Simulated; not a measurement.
**C2H6OS: rigid torsion scan, by script**

A script is to give a rigid torsion scan; the system is C2H6OS.

Computed with the Python package of the program. Level of theory: PBE0+D4/cc-pVDZ.

**Experimental background.**

Gas-phase dimethyl sulfoxide: structure, electrical properties and enthalpy of formation

Microwave spectroscopy of the free molecule, in work of 1969 quoted by a reference work, gives substitution (rs) bond lengths of 1.485 ± 0.007 Å for S=O and 1.799 ± 0.007 Å for S–C [1]. The accompanying angles are 96.6 ± 0.3° for C–S–C and 106.5 ± 0.3° for C–S=O [1]. They describe a pyramidal arrangement about sulfur, with the two methyl groups closer together in angle than either is to oxygen.

For the electrical properties, reference works give a total dipole moment of 3.96 D for the gas [2][3]. Since such works often copy one another, their agreement is not independent confirmation. The mean molecular polarisability is compiled as 7.99 Å³ at 298 K [2]; this is a polarisability volume, to be multiplied by 4πε₀ for SI units. Both quantities suit a general comparison better than a fine test.

Thermochemical data, again compiled, put the standard enthalpy of formation of the gas from the elements at −150.46 kJ/mol [4]. A static total energy cannot be set directly beside it: the molecule's zero-point energy, roughly 2 eV, lowers the atomisation energy, and thermal terms must also be included.

Sources

[1] a printed reference work, on gas-phase molecular structures of small organic molecules
[2] a printed reference work, on solvent effects in anion coordination chemistry
[3] a printed reference work, on electric dipole moments of carbon-containing molecules
[4] a printed reference work, on thermodynamic data of sulfur compounds

The runs below aren't set against these values.

## (1) Starting point

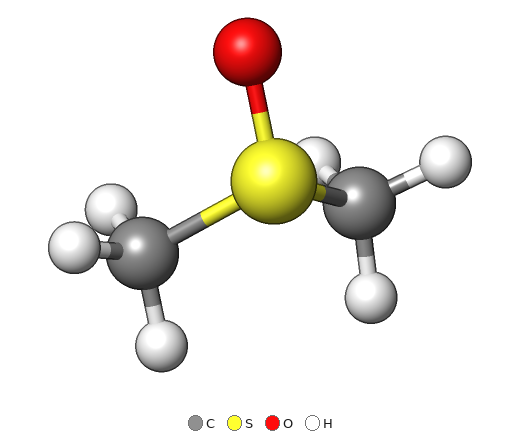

The structure that the script starts from, seen from a chosen angle (carbon grey, sulfur yellow, oxygen red, hydrogen white).

No structure file is read: the coordinates are typed or built in the script.

## (2) The script

c2h6os.py reads:

```python
# -*- coding: utf-8 -*-
'''Rigid torsion scan of C2H6OS.'''

import dft as az
from ase import Atoms

params = {
    'basis': 'cc-pVDZ',
    'xc': 'PBE0',
    'dispersion': 'd4',
    'fmax': 0.02,
}


def main():
    atoms = Atoms(['C', 'S', 'C', 'O', 'H', 'H', 'H', 'H', 'H', 'H'], positions=[
        (-1.2696, 0.1461, -0.4618),
        (-0.0772, -1.0257, 0.2294),
        (1.3528, 0.0754, 0.1045),
        (-0.3961, -1.1873, 1.6862),
        (-2.2592, -0.3169, -0.4507),
        (-0.993, 0.3829, -1.4918),
        (-1.2893, 1.0575, 0.1406),
        (1.1693, 0.9912, 0.6714),
        (2.2244, -0.4378, 0.5174),
        (1.538, 0.3146, -0.9453),
    ])

    # relax first, so that the scan starts from a minimum
    first = az.Crystal.molecule_from_ase(atoms).calculation()
    first = first.basis(gaussian=params['basis'])
    first = first.functional(params['xc'], dispersion=params['dispersion']).relax(force_tolerance=params['fmax'], max_steps=80)
    atoms.positions = first.run(threads=1).report['positions_ang']

    start = atoms.get_dihedral(0, 1, 2, 7)
    energies = {}
    for turn in range(0, 121, 20):
        turned = atoms.copy()
        turned.set_dihedral(0, 1, 2, 7, start + turn, indices=[2, 7, 8, 9])
        model = (
            az.Crystal.molecule_from_ase(turned).calculation()
            .basis(gaussian=params['basis'])
            .functional(params['xc'], dispersion=params['dispersion'])
        )
        energies[round((start + turn) % 360)] = model.run(threads=1).report['free_energy_ev']
    floor = min(energies.values())
    print('dihedral C0-S1-C2-H7 (deg)   E - E(min) (eV)')
    for angle, e in sorted(energies.items()):
        print(f'{angle:8d} {(e - floor):14.3f}  ' + '#' * int(30 * (e - floor) / max(max(energies.values()) - floor, 1e-9)))


if __name__ == '__main__':
    main()
```

## (3) The calls as engine input

The engine receives this input (first run):

```yaml
crystal:
  periodic: [false, false, false]
  atoms:
    - { symbol: C, position_ang: [-1.2696, 0.1461, -0.4618] }
    - { symbol: S, position_ang: [-0.0772, -1.0257, 0.2294] }
    - { symbol: C, position_ang: [1.3528, 0.0754, 0.1045] }
    - { symbol: O, position_ang: [-0.3961, -1.1873, 1.6862] }
    - { symbol: H, position_ang: [-2.2592, -0.3169, -0.4507] }
    - { symbol: H, position_ang: [-0.993, 0.3829, -1.4918] }
    - { symbol: H, position_ang: [-1.2893, 1.0575, 0.1406] }
    - { symbol: H, position_ang: [1.1693, 0.9912, 0.6714] }
    - { symbol: H, position_ang: [2.2244, -0.4378, 0.5174] }
    - { symbol: H, position_ang: [1.538, 0.3146, -0.9453] }
basis:
  gaussian:
    orbitals: cc-pVDZ
hamiltonian:
  xc: pbe0
  dispersion: d4
relax:
  f_tol: 0.02
  max_steps: 80
```

## (4) The run

Started as:

```
$ python c2h6os.py
```

The program printed:

```text
dihedral C0-S1-C2-H7 (deg)   E - E(min) (eV)
      59          0.000
      79          0.029  ######
      99          0.092  #####################
     119          0.127  ##############################
     139          0.099  #######################
     159          0.042  ##########
     179          0.017  ###
```

It took 48 s on 1 thread of Arm Neoverse V1, shared host; peak memory 0.22 GiB.

## (5) The relaxation of run 0, step by step

Relaxation path:

```csv
step,energy from step 1 (eV),largest force component (eV/Å)
1,0.0000,0.9431
2,-0.0210,0.5240
3,-0.0273,0.1286
4,-0.0285,0.0525
5,-0.0286,0.0092
```

Step 1 is the start.

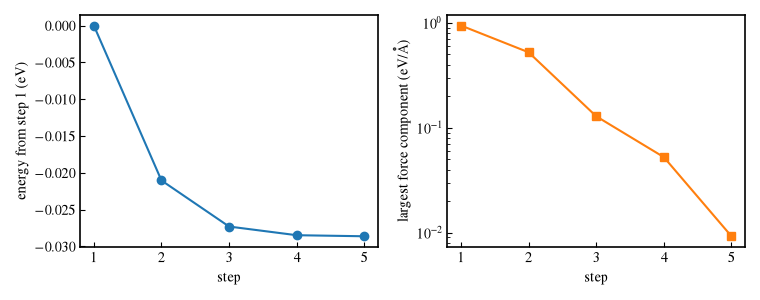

Energy and largest force along the relaxation.

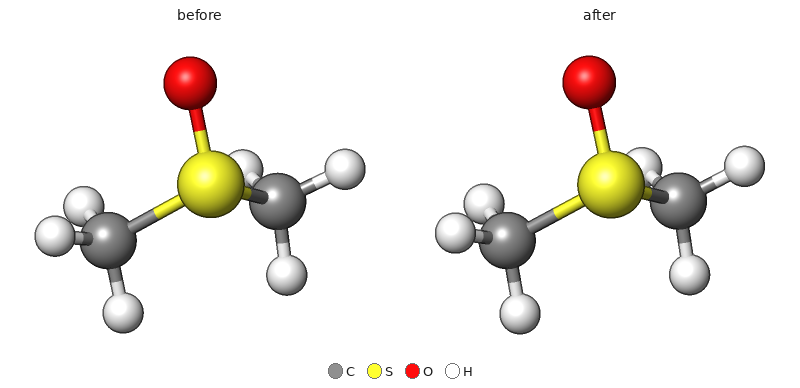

The structure before (left) and after (right) the relaxation, drawn at the same scale.

Before: Bond lengths: C1–S2 1.809 Å, S2–C3 1.809 Å, S2–O4 1.500 Å, C1–H5 1.093 Å, C1–H6 1.092 Å, C1–H7 1.093 Å, C3–H8 1.093 Å, C3–H9 1.092 Å, C3–H10 1.093 Å. Angles (14 of 15 angles, heavy atoms first): C1–S2–C3 95.8°, C1–S2–O4 107.5°, C3–S2–O4 107.5°, S2–C1–H5 108.6°, S2–C1–H6 109.5°, S2–C1–H7 110.0°, S2–C3–H8 110.0°, S2–C3–H9 108.6°, S2–C3–H10 109.5°, H5–C1–H6 109.3°, H5–C1–H7 109.4°, H6–C1–H7 110.1°, H8–C3–H9 109.4°, H8–C3–H10 110.1°.

After: Bond lengths: C1–S2 1.820 Å, S2–C3 1.820 Å, S2–O4 1.520 Å, C1–H5 1.098 Å, C1–H6 1.100 Å, C1–H7 1.100 Å, C3–H8 1.100 Å, C3–H9 1.098 Å, C3–H10 1.100 Å. Angles (14 of 15 angles, heavy atoms first): C1–S2–C3 96.2°, C1–S2–O4 106.1°, C3–S2–O4 106.1°, S2–C1–H5 106.3°, S2–C1–H6 110.7°, S2–C1–H7 108.3°, S2–C3–H8 108.3°, S2–C3–H9 106.3°, S2–C3–H10 110.7°, H5–C1–H6 110.1°, H5–C1–H7 109.7°, H6–C1–H7 111.6°, H8–C3–H9 109.7°, H8–C3–H10 111.6°.

Run 0 is this relaxation; the runs after it count from 1.

## (6) The runs side by side

The 7 runs, in the order started:

```
run  turn (°)  energy from run 1 (eV)  SCF cycles  CPU time (s)
  1         0                  0.0000          18           3.2
  2        20                  0.0291          18           3.1
  3        40                  0.0920          18           3.1
  4        60                  0.1265          18           3.1
  5        80                  0.0988          18           3.1
  6       100                  0.0425          18           3.1
  7       120                  0.0168          18             3
```

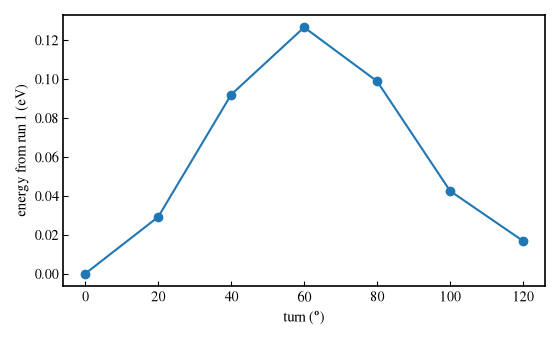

Energy against turn; lines join the points.

## (7) Results

| quantity | value |
| --- | --- |
| runs compared | 7 |
| range of energy | 0.127 eV |
| lowest point, turn (°) | 0 |

What this shows: The lowest point is at 59° and the highest at 119°, 0.127 eV (12.3 kJ/mol) above it, with the rest of the molecule held. Run 0: The relaxation took 4 moves; the largest shift is 0.052 Å. The scan is rigid and the energies are electronic, in a modest basis. With rigid groups the curve can differ much from the relaxed path, the start wasn't checked as a minimum of this torsion, and equivalent turns needn't return to the same energy.
